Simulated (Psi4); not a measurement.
# GeH3F (SMILES [F][GeH3]) at wB97M-V/aug-cc-pVDZ

Aim: the vertical singlet–triplet gap of GeH3F at wB97M-V/aug-cc-pVDZ, from 2 runs. 

The calculation is run with Psi4 1.11.

1 further run of the same task is left out (set aside as unsound or not needed).

**Experimental background.**

Vibrational spectroscopy of the gas gives all six fundamentals of this C₃ᵥ molecule, here as compiled values. The Ge–H stretches lie at 2120.6 cm⁻¹ (ν₁, a₁) and 2131.8 cm⁻¹ (ν₄, e) [1]. The GeH₃ deformations follow at 859.0 cm⁻¹ (ν₂, a₁) and 874.2 cm⁻¹ (ν₅, e), the Ge–F stretch at 689.1 cm⁻¹ (ν₃, a₁) and the GeH₃ rock at 642.5 cm⁻¹ (ν₆, e) [1]. These are observed fundamentals, so they include anharmonicity. It matters most for the Ge–H stretches, where harmonic wavenumbers lie higher by very roughly 70 cm⁻¹.

Microwave and infrared spectroscopy together give a Ge–F bond length of 1.732 Å in the gas, also a compiled value [2]. Zero-point motion generally makes a bond length derived from rotational constants slightly longer than the equilibrium one, here by perhaps a few thousandths of an ångström.

Photoelectron spectroscopy of the gas gives a compiled vertical ionisation energy of 12.3 eV for the 2e orbital [3]. The label counts valence orbitals only, since an all-electron numbering would also include e orbitals of the germanium core. The matching calculated quantity is the energy difference between cation and neutral molecule, both at the neutral geometry; an adiabatic value would also include the relaxation of the cation.

Sources

[1] a printed reference work, on vibrational frequencies of small polyatomic molecules
[2] a printed reference work, on gas-phase molecular structures, bond lengths and angles
[3] a printed reference work, on photoelectron ionization energies of small inorganic molecules

This is context; the session makes no direct comparison.

## Step 1: The system as given

GeH3F: 5 atoms, total charge 0, spin state singlet. SMILES: `[F][GeH3]`. Geometry: relaxed at PBE0-D4/def2-TZVP.

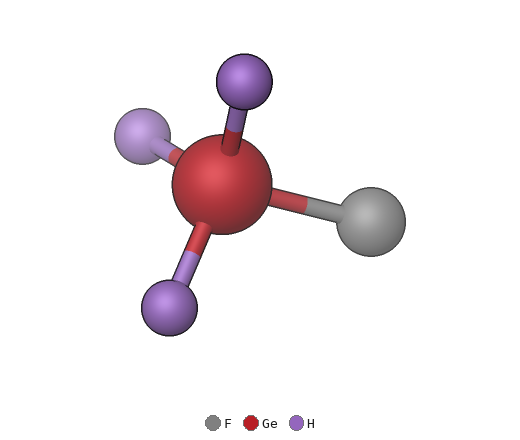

Viewed from a chosen angle; fluorine grey, germanium red, hydrogen purple.

## Step 2: A single-point energy at wB97M-V/aug-cc-pVDZ

File fgeh3.xyz:

```xyz
5
FGeH3
F     -1.046500     0.474300     1.162200
Ge     0.068200    -0.041600    -0.072800
H      1.331000    -0.512000     0.658600
H     -0.627800    -1.178000    -0.831200
H      0.325100     1.183600    -0.958100
```

File run.py:

```python
import numpy as np
from ase.calculators.psi4 import Psi4
from ase.io import read

mol = read('fgeh3.xyz')
calc = Psi4(atoms=mol, method='wb97m-v', basis='aug-cc-pVDZ', memory='1600MB', num_threads=1, charge=0, multiplicity=1, label='psi4-calc')
calc.psi4.set_options({'puream': True, 'e_convergence': 1e-09, 'd_convergence': 1e-08, 'scf_type': 'pk', 'dft_radial_points': 99, 'dft_spherical_points': 590})
mol.calc = calc

print(f'energy: {mol.get_potential_energy():.6f} eV')
```

Launch:

```
python run.py
```

psi4-calc.dat, shortened:

```text
[...]
  Running in c1 symmetry.
[...]
  Nuclear repulsion =  126.699029936138061
[...]
  Multiplicity = 1
[...]
  Nalpha       = 22
  Nbeta        = 22
[...]
    Number of basis functions: 86
[...]
   @RKS iter   1: -2177.84044911031742   -3.14079e+00   1.39785e-02 ADIIS/DIIS
[...]
   @RKS iter  10: -2178.49778429721709   -2.31921e-11   5.70248e-09 DIIS
[...]
    Orbital Energies [Eh]
    ---------------------
    Doubly Occupied:
       1A   -399.418219     2A    -50.143502     3A    -44.549115
       4A    -44.548308     5A    -44.548308     6A    -24.896871
       7A     -6.457166     8A     -4.593630     9A     -4.589523
      10A     -4.589523    11A     -1.396517    12A     -1.381333
      13A     -1.381333    14A     -1.377959    15A     -1.377959
      16A     -1.270834    17A     -0.694729    18A     -0.532634
      19A     -0.528113    20A     -0.528109    21A     -0.440078
      22A     -0.440052
[...]
  @RKS Final Energy: -2178.49778429721709
   => Energetics <=
    Nuclear Repulsion Energy =            126.6990299361380607
    One-Electron Energy =               -3287.0408971798760831
    Two-Electron Energy =                1052.9342486848074714
    DFT Exchange-Correlation Energy =     -71.2740086320773827
    Empirical Dispersion Energy =           0.0000000000000000
    VV10 Nonlocal Energy =                  0.1838428937909602
    Total Energy =                      -2178.4977842972166400
[...]
 Multipole Moments:
 ------------------------------------------------------------------------------------
     Multipole            Electronic (a.u.)      Nuclear  (a.u.)        Total (a.u.)
 ------------------------------------------------------------------------------------
 L = 1.  Multiply by 2.5417464519 to convert [e a0] to [Debye]
 Dipole X            :          0.3333108            0.2320869            0.5653976
 Dipole Y            :         -0.1536900           -0.1077987           -0.2614887
 Dipole Z            :         -0.3696893           -0.2568343           -0.6265236
 Magnitude           :                                                    0.8835059
[...]
```

Standard output:

```text
energy: -59279.944162 eV
```

Wall time 84 s (1 thread of Intel Xeon 6975P-C (Granite Rapids), shared host); peak memory 1.2 GiB.

## Step 3: The triplet at the same level

File job.py:

```python
import psi4

psi4.set_memory('1600 MB')
psi4.set_num_threads(1)
psi4.set_output_file('run.log', False)

mol = psi4.geometry("""
0 3
F
Ge 1 1.741819
H 2 1.53326 1 106.24363
H 2 1.533294 3 112.48351 1 -115.84289
H 2 1.533254 3 112.49439 4 -128.29267
symmetry c1
""")

options = {'basis': 'aug-cc-pVDZ', 'reference': 'uks', 'puream': True, 'e_convergence': 1e-09, 'd_convergence': 1e-08, 'scf_type': 'pk', 'dft_radial_points': 99, 'dft_spherical_points': 590, 'maxiter': 100}
psi4.set_options(options)

e_tot = psi4.energy('wb97m-v', molecule=mol)
print(f'total energy {e_tot:.8f} hartree = {e_tot * 27.211386:.5f} eV')
```

Launch:

```
python job.py
```

run.log, shortened:

```text
[...]
  Running in c1 symmetry.
[...]
  Nuclear repulsion =  126.699041272577276
[...]
  Multiplicity = 3
[...]
  Nalpha       = 23
  Nbeta        = 21
[...]
    Number of basis functions: 86
[...]
   @UKS iter   1: -2177.47062813520415   -2.77097e+00   1.44482e-02 DIIS/ADIIS
[...]
   @UKS iter  27: -2178.22019437374183   -1.22782e-11   4.81525e-09 DIIS
[...]
   @S^2 Observed:                2.011663298E+00
[...]
    Orbital Energies [Eh]
    ---------------------
    Alpha Occupied:
       1A   -399.439128     2A    -50.164875     3A    -44.571153
       4A    -44.570127     5A    -44.568989     6A    -24.955358
       7A     -6.479599     8A     -4.617630     9A     -4.612766
      10A     -4.609910    11A     -1.421869    12A     -1.407710
      13A     -1.404256    14A     -1.402644    15A     -1.398836
      16A     -1.323635    17A     -0.745012    18A     -0.597280
      19A     -0.594945    20A     -0.570358    21A     -0.522534
      22A     -0.469836    23A     -0.172153
    Alpha Virtual:
      24A      0.008975    25A      0.033749    26A      0.033819
[...]
  @UKS Final Energy: -2178.22019437374183
   => Energetics <=
    Nuclear Repulsion Energy =            126.6990412725772757
    One-Electron Energy =               -3285.6231518780086844
    Two-Electron Energy =                1051.7134578116470038
    DFT Exchange-Correlation Energy =     -71.1924262556957501
    Empirical Dispersion Energy =           0.0000000000000000
    VV10 Nonlocal Energy =                  0.1828846757386446
    Total Energy =                      -2178.2201943737418333
[...]
 Multipole Moments:
 ------------------------------------------------------------------------------------
     Multipole            Electronic (a.u.)      Nuclear  (a.u.)        Total (a.u.)
 ------------------------------------------------------------------------------------
 L = 1.  Multiply by 2.5417464519 to convert [e a0] to [Debye]
 Dipole X            :          0.2604296            0.0003718            0.2608014
 Dipole Y            :         -0.1497557           -0.0003010           -0.1500567
 Dipole Z            :          0.0145177            0.3625582            0.3770758
 Magnitude           :                                                    0.4824112
[...]
```

The script printed:

```text
total energy -2178.22019437 hartree = -59272.39050 eV
```

It took 3.5 min on 1 thread of Intel Xeon 6975P-C (Granite Rapids), shared host; peak memory 1.1 GiB.

## Step 4: What came out

At wB97M-V/aug-cc-pVDZ:

```
                                        quantity           value
                           singlet: total energy  -2178.49778 Eh
                          singlet: dipole moment          2.25 D
                            singlet: HOMO energy       -11.97 eV
                            singlet: LUMO energy         0.45 eV
                          singlet: HOMO–LUMO gap        12.43 eV
                           triplet: total energy  -2178.22019 Eh
                          triplet: dipole moment          1.23 D
     triplet: HOMO energy (highest over α and β)        -4.68 eV
                                   triplet: ⟨S²⟩           2.012
vertical energy of the triplet above the singlet        7.554 eV
```

What this shows: At this shape the triplet lies 7.55 eV (174 kcal/mol) above the singlet.
